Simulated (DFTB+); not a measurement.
**doublet C3H9N+: levels of theory compared**

Aim: a comparison of 3 runs (DFTB2, DFTB2-D4, DFTB3-D3(BJ)) of doublet C3H9N+. 

The results are computed with DFTB+ 25.1.

2 further runs of the same task are left out: 2 set aside as unsound or not needed.

**Experimental background.**

Trimethylamine, N(CH₃)₃: measured properties of the free molecule

In trimethylamine three methyl groups are joined to nitrogen by single bonds in a pyramid, with a lone pair at the apex. All the values below are compiled ones from reference works. For the skeleton, a C–N length of 1.47 Å and a C–N–C angle of 109° are given [6]; both are old, rounded values, and later work gives a slightly shorter bond and an angle of about 111°, so they are no test of a computed geometry.

The pyramid leaves a small total dipole moment, 0.612 D [2]. The first electron is removed from the lone pair, with an adiabatic ionization energy of 7.82 eV and a vertical one of 8.53 eV [1]. The difference of 0.71 eV reflects the flattening of the pyramid in the cation, so a calculation at the fixed neutral geometry belongs beside the vertical value only.

The methyl protons give an NMR shift of 2.1 ppm [5], suited to a coarse comparison.

For the gas at 298.15 K, the formation enthalpy from the elements is −5.81 kcal/mol and the standard entropy 68.6 cal/(mol K) [3]. Combustion of the gas to CO₂, N₂ and liquid water has an enthalpy of −2443.1 kJ/mol [4]. With the usual formation enthalpies of CO₂ and water, this leads to a formation enthalpy less negative than the listed one, which is an older value, by about 0.6 kJ/mol.

Sources

[1] a printed reference work, on ionization energies and electron affinities of organic molecules
[2] a printed reference work, on electric dipole moments of carbon-containing molecules
[3] a printed reference work, on physical properties and handling of methylamines
[4] a printed reference work, on combustion and vaporisation enthalpies of simple compounds
[5] a printed reference work, on proton NMR shifts, units and azeotrope tables
[6] a printed reference work, on structures of covalent nitrogen compounds and metal amides

The runs below aren't set against these values.

### 1 The structure to begin with

C3H9N+ has 13 atoms, charge +1, and is taken as a doublet. As SMILES of the parent species, `CN(C)C`. The shape is that of a PBE0-D4/def2-TZVP optimisation. That shape belongs to the parent species and isn't relaxed for this state.

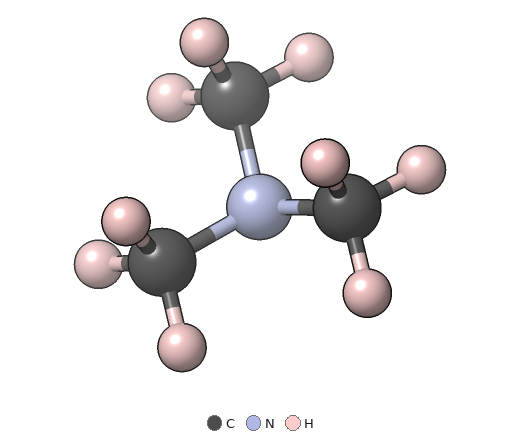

The structure, seen from a chosen angle (carbon dark grey, nitrogen light blue, hydrogen pink).

### 2 Energy and gradient at DFTB2 (run 1)

File mol.gen:

```
13 C
C N H
   1  1     -0.522820      1.005090     -0.781840
   2  2     -0.423100     -0.035750      0.211080
   3  1      0.540710      0.298330      1.230230
   4  1     -0.132100     -1.313070     -0.391410
   5  3     -1.297590      0.752880     -1.509620
   6  3     -0.798390      1.949050     -0.305860
   7  3      0.423440      1.164740     -1.332900
   8  3      0.266300      1.241860      1.707720
   9  3      1.567650      0.404010      0.831750
  10  3      0.555960     -0.478890      1.997860
  11  3     -0.906730     -1.567240     -1.118670
  12  3     -0.117020     -2.091720      0.374760
  13  3      0.843690     -1.329290     -0.913080
```

File dftb_in.hsd:

```
Geometry = GenFormat {
  <<< "mol.gen"
}

Hamiltonian = DFTB {
  SCC = Yes
  SlaterKosterFiles = Type2FileNames {
    Prefix = "slakos/"
    Separator = ""
    Suffix = ".spl"
    LowerCaseTypeName = Yes
  }
  MaxAngularMomentum = {
    C = "p"
    N = "p"
    H = "s"
  }
  Charge = 1
  SCCTolerance = 1e-08
  MaxSCCIterations = 300
  Filling = Fermi {
    Temperature [K] = 300
  }
  SpinPolarisation = Colinear {
    UnpairedElectrons = 1
  }
  SpinConstants = {
    ShellResolvedSpin = No
    C = -0.023
    N = -0.026
    H = -0.072
  }
}

Analysis = {
  PrintForces = Yes
}

Options = {
  WriteResultsTag = Yes
}

InputVersion = 25.1
```

Command:

```bash
$ dftb+ > dftb.out
```

Standard output:

```text
|  DFTB+ development version (commit: a23bfb2)

Reading input file 'dftb_in.hsd'
Parser version: 14

--------------------------------------------------------------------------------
Reading SK-files:
./slakos/cc.spl
./slakos/cn.spl
./slakos/ch.spl
./slakos/nn.spl
./slakos/nh.spl
./slakos/hh.spl
Done.

Processed input in HSD format written to 'dftb_pin.hsd'

Starting initialization...
--------------------------------------------------------------------------------
WARNING!
-> Dipole printed for a charged system : origin dependent quantity
OpenMP threads:              1
Chosen random seed:          1520182174
Current stacksize:           unlimited
Mode:                        Static calculation
Self consistent charges:     Yes
SCC-tolerance:                 0.100000E-07
Max. scc iterations:                    300
Shell resolved Hubbard:      No
Spin polarisation:           Yes
Nr. of up electrons:            13.000000
Nr. of down electrons:          12.000000
Periodic boundaries:         No
Electronic solver:           Relatively robust
Mixer:                       Broyden mixer
Mixing parameter:                  0.200000
Nr. of chrg. vec. in memory:            300
Max. SCC-cycles:                        300
Electronic temperature:              0.950045E-03 H      0.258520E-01 eV
Initial charges:             Set automatically (system chrg:   0.100E+01)
Included shells:             C:  s, p
                             N:  s, p
                             H:  s
Spin coupling constants:     C   1(s)-1(s):  -0.230000E-01
                             C   1(s)-2(p):  -0.230000E-01
                             C   2(p)-1(s):  -0.230000E-01
                             C   2(p)-2(p):  -0.230000E-01
                             N   1(s)-1(s):  -0.260000E-01
                             N   1(s)-2(p):  -0.260000E-01
                             N   2(p)-1(s):  -0.260000E-01
                             N   2(p)-2(p):  -0.260000E-01
                             H   1(s)-1(s):  -0.720000E-01
Extra options:
                             Mulliken analysis
                             Force calculation
Force type                   original

--------------------------------------------------------------------------------

***  Geometry step: 0

 iSCC Total electronic   Diff electronic      SCC error
    1   -0.10797719E+02    0.00000000E+00    0.53223807E+00
    2   -0.10793382E+02   -0.10797719E+02    0.34135022E+00
    3   -0.10809171E+02    0.43371399E-02    0.20141380E+00
    4   -0.10816726E+02   -0.15789312E-01    0.29043825E-01
    5   -0.10816760E+02   -0.75551559E-02    0.19868260E-01
    6   -0.10816785E+02   -0.33696039E-04    0.11299833E-01
    7   -0.10816791E+02   -0.24862631E-04    0.59367446E-03
    8   -0.10816791E+02   -0.60823149E-05    0.85644929E-03
    9   -0.10816791E+02   -0.58554756E-07    0.48909496E-03
   10   -0.10816791E+02   -0.27126257E-07    0.12996205E-04
   11   -0.10816791E+02   -0.73668023E-08    0.69688369E-05
   12   -0.10816791E+02   -0.50057736E-11    0.13536738E-05
   13   -0.10816791E+02   -0.12168044E-11    0.10192264E-05
   14   -0.10816791E+02   -0.15987212E-13    0.92824481E-08

Total Energy:                      -10.5593476589 H         -287.3345 eV
Extrapolated to 0K:                -10.5593476589 H         -287.3345 eV
Total Mermin free energy:          -10.5593476589 H         -287.3345 eV
Force related energy:              -10.5593476589 H         -287.3345 eV

--------------------------------------------------------------------------------
--------------------------------------------------------------------------------
SCC                                    +       0.01 ( 83.9%)       0.02 ( 91.7%)
--------------------------------------------------------------------------------
Missing                                +       0.00 ( 16.1%)       0.00 (  8.3%)
Total                                  =       0.01 (100.0%)       0.02 (100.0%)
--------------------------------------------------------------------------------
```

detailed.out:

```text
Fermi distribution function

Calculation with static geometry

********************************************************************************
 iSCC Total electronic   Diff electronic      SCC error
   14   -0.10816791E+02   -0.15987212E-13    0.92824481E-08
********************************************************************************

 Total charge:     1.00000000

 Atomic gross charges (e)
 Atom           Charge
    1      -0.12039425
    2       0.17196223
    3      -0.12039567
    4      -0.12039813
    5       0.12398443
    6       0.12399361
    7       0.14843333
    8       0.12397818
    9       0.14843210
   10       0.12399915
   11       0.12399596
   12       0.12398042
   13       0.14842865

Nr. of electrons (up):     13.00000000
Atom populations (up)
 Atom       Population
    1       2.05938675
    2       2.74361650
    3       2.05938669
    4       2.05938662
    5       0.44467892
    6       0.44468116
    7       0.47004924
    8       0.44467737
    9       0.47004725
   10       0.44468240
[... 119 lines left out ...]
Band energy:                        -8.7011985809 H         -236.7717 eV
[... 7 lines left out ...]
Band energy:                        -8.1232971208 H         -221.0462 eV
[... 5 lines left out ...]
Energy H0:                         -10.9214397334 H         -297.1875 eV
Energy SCC:                          0.1111826227 H            3.0254 eV
Energy SPIN:                        -0.0065339827 H           -0.1778 eV
Total Electronic energy:           -10.8167910934 H         -294.3399 eV
Repulsive energy:                    0.2574434344 H            7.0054 eV
Total energy:                      -10.5593476589 H         -287.3345 eV
Extrapolated to 0:                 -10.5593476589 H         -287.3345 eV
Total Mermin free energy:          -10.5593476589 H         -287.3345 eV
Force related energy:              -10.5593476589 H         -287.3345 eV

Non-constrained calculation

SCC converged

Total Forces
    1     -0.030101634731      0.004115309625      0.008401325242
    2      0.077209831076      0.006517841563     -0.038519484024
    3     -0.023358531332     -0.000365627151      0.021166042047
[... 9 lines of this table left out ...]
   13      0.001527752678      0.004738409811      0.000853588791

Maximal derivative component:        0.772098E-01 au

Warning: dipole moment is not defined absolutely!
Dipole moment:    0.14532263    0.01228585   -0.07250285 au
Dipole moment:    0.36937331    0.03122751   -0.18428389 Debye
```

Wall time 0.08 s (1 thread of Intel Xeon Platinum 8488C (Sapphire Rapids), shared host).

### 3 Energy and forces at DFTB2-D4 (run 2)

File start.gen:

```
13 C
C N H
   1  1     -0.522820      1.005090     -0.781840
   2  2     -0.423100     -0.035750      0.211080
   3  1      0.540710      0.298330      1.230230
   4  1     -0.132100     -1.313070     -0.391410
   5  3     -1.297590      0.752880     -1.509620
   6  3     -0.798390      1.949050     -0.305860
   7  3      0.423440      1.164740     -1.332900
   8  3      0.266300      1.241860      1.707720
   9  3      1.567650      0.404010      0.831750
  10  3      0.555960     -0.478890      1.997860
  11  3     -0.906730     -1.567240     -1.118670
  12  3     -0.117020     -2.091720      0.374760
  13  3      0.843690     -1.329290     -0.913080
```

dftb_in.hsd, as its differences from that of step 2:

```diff
@@ -1,5 +1,4 @@
 Geometry = GenFormat {
-  <<< "mol.gen"
+  <<< "start.gen"
 }
-
 Hamiltonian = DFTB {
@@ -12,3 +11,3 @@
   }
-  MaxAngularMomentum = {
+  MaxAngularMomentum {
     C = "p"
@@ -26,3 +25,3 @@
   }
-  SpinConstants = {
+  SpinConstants {
     ShellResolvedSpin = No
@@ -32,12 +31,18 @@
   }
+  Dispersion = DftD4 {
+    s6 = 1.0
+    s8 = 1.2916225
+    s9 = 0.0
+    a1 = 0.5965326
+    a2 = 4.8778602
+  }
 }
-
-Analysis = {
+Analysis {
   PrintForces = Yes
 }
-
-Options = {
+Options {
   WriteResultsTag = Yes
 }
-
-InputVersion = 25.1
+ParserOptions {
+  ParserVersion = 14
+}
```

Command:

```bash
$ dftb+ > dftb.out
```

Standard output:

```text
|  DFTB+ development version (commit: a23bfb2)

Reading input file 'dftb_in.hsd'
Parser version: 14

--------------------------------------------------------------------------------
Reading SK-files:
./slakos/cc.spl
./slakos/cn.spl
./slakos/ch.spl
./slakos/nn.spl
./slakos/nh.spl
./slakos/hh.spl
Done.

Processed input in HSD format written to 'dftb_pin.hsd'

Starting initialization...
--------------------------------------------------------------------------------
WARNING!
-> Dipole printed for a charged system : origin dependent quantity
OpenMP threads:              1
Chosen random seed:          1520182587
Current stacksize:           unlimited
Mode:                        Static calculation
Self consistent charges:     Yes
SCC-tolerance:                 0.100000E-07
Max. scc iterations:                    300
Shell resolved Hubbard:      No
Spin polarisation:           Yes
Nr. of up electrons:            13.000000
Nr. of down electrons:          12.000000
Periodic boundaries:         No
Electronic solver:           Relatively robust
Mixer:                       Broyden mixer
Mixing parameter:                  0.200000
Nr. of chrg. vec. in memory:            300
Max. SCC-cycles:                        300
Electronic temperature:              0.950045E-03 H      0.258520E-01 eV
[... 1 set-up line as earlier in the session ...]
Included shells:             C:  s, p
                             N:  s, p
                             H:  s
Using DFT-D4 dispersion corrections
Spin coupling constants:     C   1(s)-1(s):  -0.230000E-01
                             C   1(s)-2(p):  -0.230000E-01
                             C   2(p)-1(s):  -0.230000E-01
                             C   2(p)-2(p):  -0.230000E-01
                             N   1(s)-1(s):  -0.260000E-01
                             N   1(s)-2(p):  -0.260000E-01
                             N   2(p)-1(s):  -0.260000E-01
                             N   2(p)-2(p):  -0.260000E-01
                             H   1(s)-1(s):  -0.720000E-01
Extra options:
                             Mulliken analysis
                             Force calculation
Force type                   original

--------------------------------------------------------------------------------

***  Geometry step: 0

 iSCC Total electronic   Diff electronic      SCC error
    1   -0.10797719E+02    0.00000000E+00    0.53223807E+00
    2   -0.10793382E+02   -0.10797719E+02    0.34135022E+00
    3   -0.10809171E+02    0.43371399E-02    0.20141380E+00
    4   -0.10816726E+02   -0.15789312E-01    0.29043825E-01
    5   -0.10816760E+02   -0.75551559E-02    0.19868260E-01
    6   -0.10816785E+02   -0.33696039E-04    0.11299833E-01
    7   -0.10816791E+02   -0.24862631E-04    0.59367446E-03
    8   -0.10816791E+02   -0.60823149E-05    0.85644929E-03
    9   -0.10816791E+02   -0.58554756E-07    0.48909496E-03
   10   -0.10816791E+02   -0.27126257E-07    0.12996205E-04
   11   -0.10816791E+02   -0.73668023E-08    0.69688369E-05
   12   -0.10816791E+02   -0.50057736E-11    0.13536738E-05
   13   -0.10816791E+02   -0.12168044E-11    0.10192264E-05
   14   -0.10816791E+02   -0.15987212E-13    0.92824481E-08

Total Energy:                      -10.5622555112 H         -287.4136 eV
Extrapolated to 0K:                -10.5622555112 H         -287.4136 eV
Total Mermin free energy:          -10.5622555112 H         -287.4136 eV
Force related energy:              -10.5622555112 H         -287.4136 eV

--------------------------------------------------------------------------------
--------------------------------------------------------------------------------
SCC                                    +       0.01 ( 81.0%)       0.02 ( 92.0%)
--------------------------------------------------------------------------------
Missing                                +       0.00 ( 19.0%)       0.00 (  8.0%)
Total                                  =       0.01 (100.0%)       0.03 (100.0%)
--------------------------------------------------------------------------------
```

detailed.out:

```text
Fermi distribution function

Calculation with static geometry

********************************************************************************
 iSCC Total electronic   Diff electronic      SCC error
   14   -0.10816791E+02   -0.15987212E-13    0.92824481E-08
********************************************************************************

 Total charge:     1.00000000

 Atomic gross charges (e)
 Atom           Charge
    1      -0.12039425
    2       0.17196223
    3      -0.12039567
    4      -0.12039813
    5       0.12398443
    6       0.12399361
    7       0.14843333
    8       0.12397818
    9       0.14843210
   10       0.12399915
   11       0.12399596
   12       0.12398042
   13       0.14842865

Nr. of electrons (up):     13.00000000
Atom populations (up)
 Atom       Population
    1       2.05938675
    2       2.74361650
    3       2.05938669
    4       2.05938662
    5       0.44467892
    6       0.44468116
    7       0.47004924
    8       0.44467737
    9       0.47004725
   10       0.44468240
[... 119 lines left out ...]
Band energy:                        -8.7011985809 H         -236.7717 eV
[... 7 lines left out ...]
Band energy:                        -8.1232971208 H         -221.0462 eV
[... 5 lines left out ...]
Energy H0:                         -10.9214397334 H         -297.1875 eV
Energy SCC:                          0.1111826227 H            3.0254 eV
Energy SPIN:                        -0.0065339827 H           -0.1778 eV
Total Electronic energy:           -10.8167910934 H         -294.3399 eV
Repulsive energy:                    0.2574434344 H            7.0054 eV
Dispersion energy:                  -0.0029078523 H           -0.0791 eV
Total energy:                      -10.5622555112 H         -287.4136 eV
Extrapolated to 0:                 -10.5622555112 H         -287.4136 eV
Total Mermin free energy:          -10.5622555112 H         -287.4136 eV
Force related energy:              -10.5622555112 H         -287.4136 eV

Non-constrained calculation

SCC converged

Total Forces
    1     -0.030096575166      0.004079023837      0.008435283400
    2      0.077221408044      0.006518819884     -0.038525259858
    3     -0.023390683753     -0.000377182746      0.021129598822
[... 9 lines of this table left out ...]
   13      0.001527647271      0.004753752758      0.000859036059

Maximal derivative component:        0.772214E-01 au

Warning: dipole moment is not defined absolutely!
Dipole moment:    0.14532263    0.01228585   -0.07250285 au
Dipole moment:    0.36937331    0.03122751   -0.18428389 Debye
```

Run time: 0.08 s. Hardware: 1 thread of Intel Xeon Platinum 8488C (Sapphire Rapids), shared host.

(Part 1 of 2 ends here.)
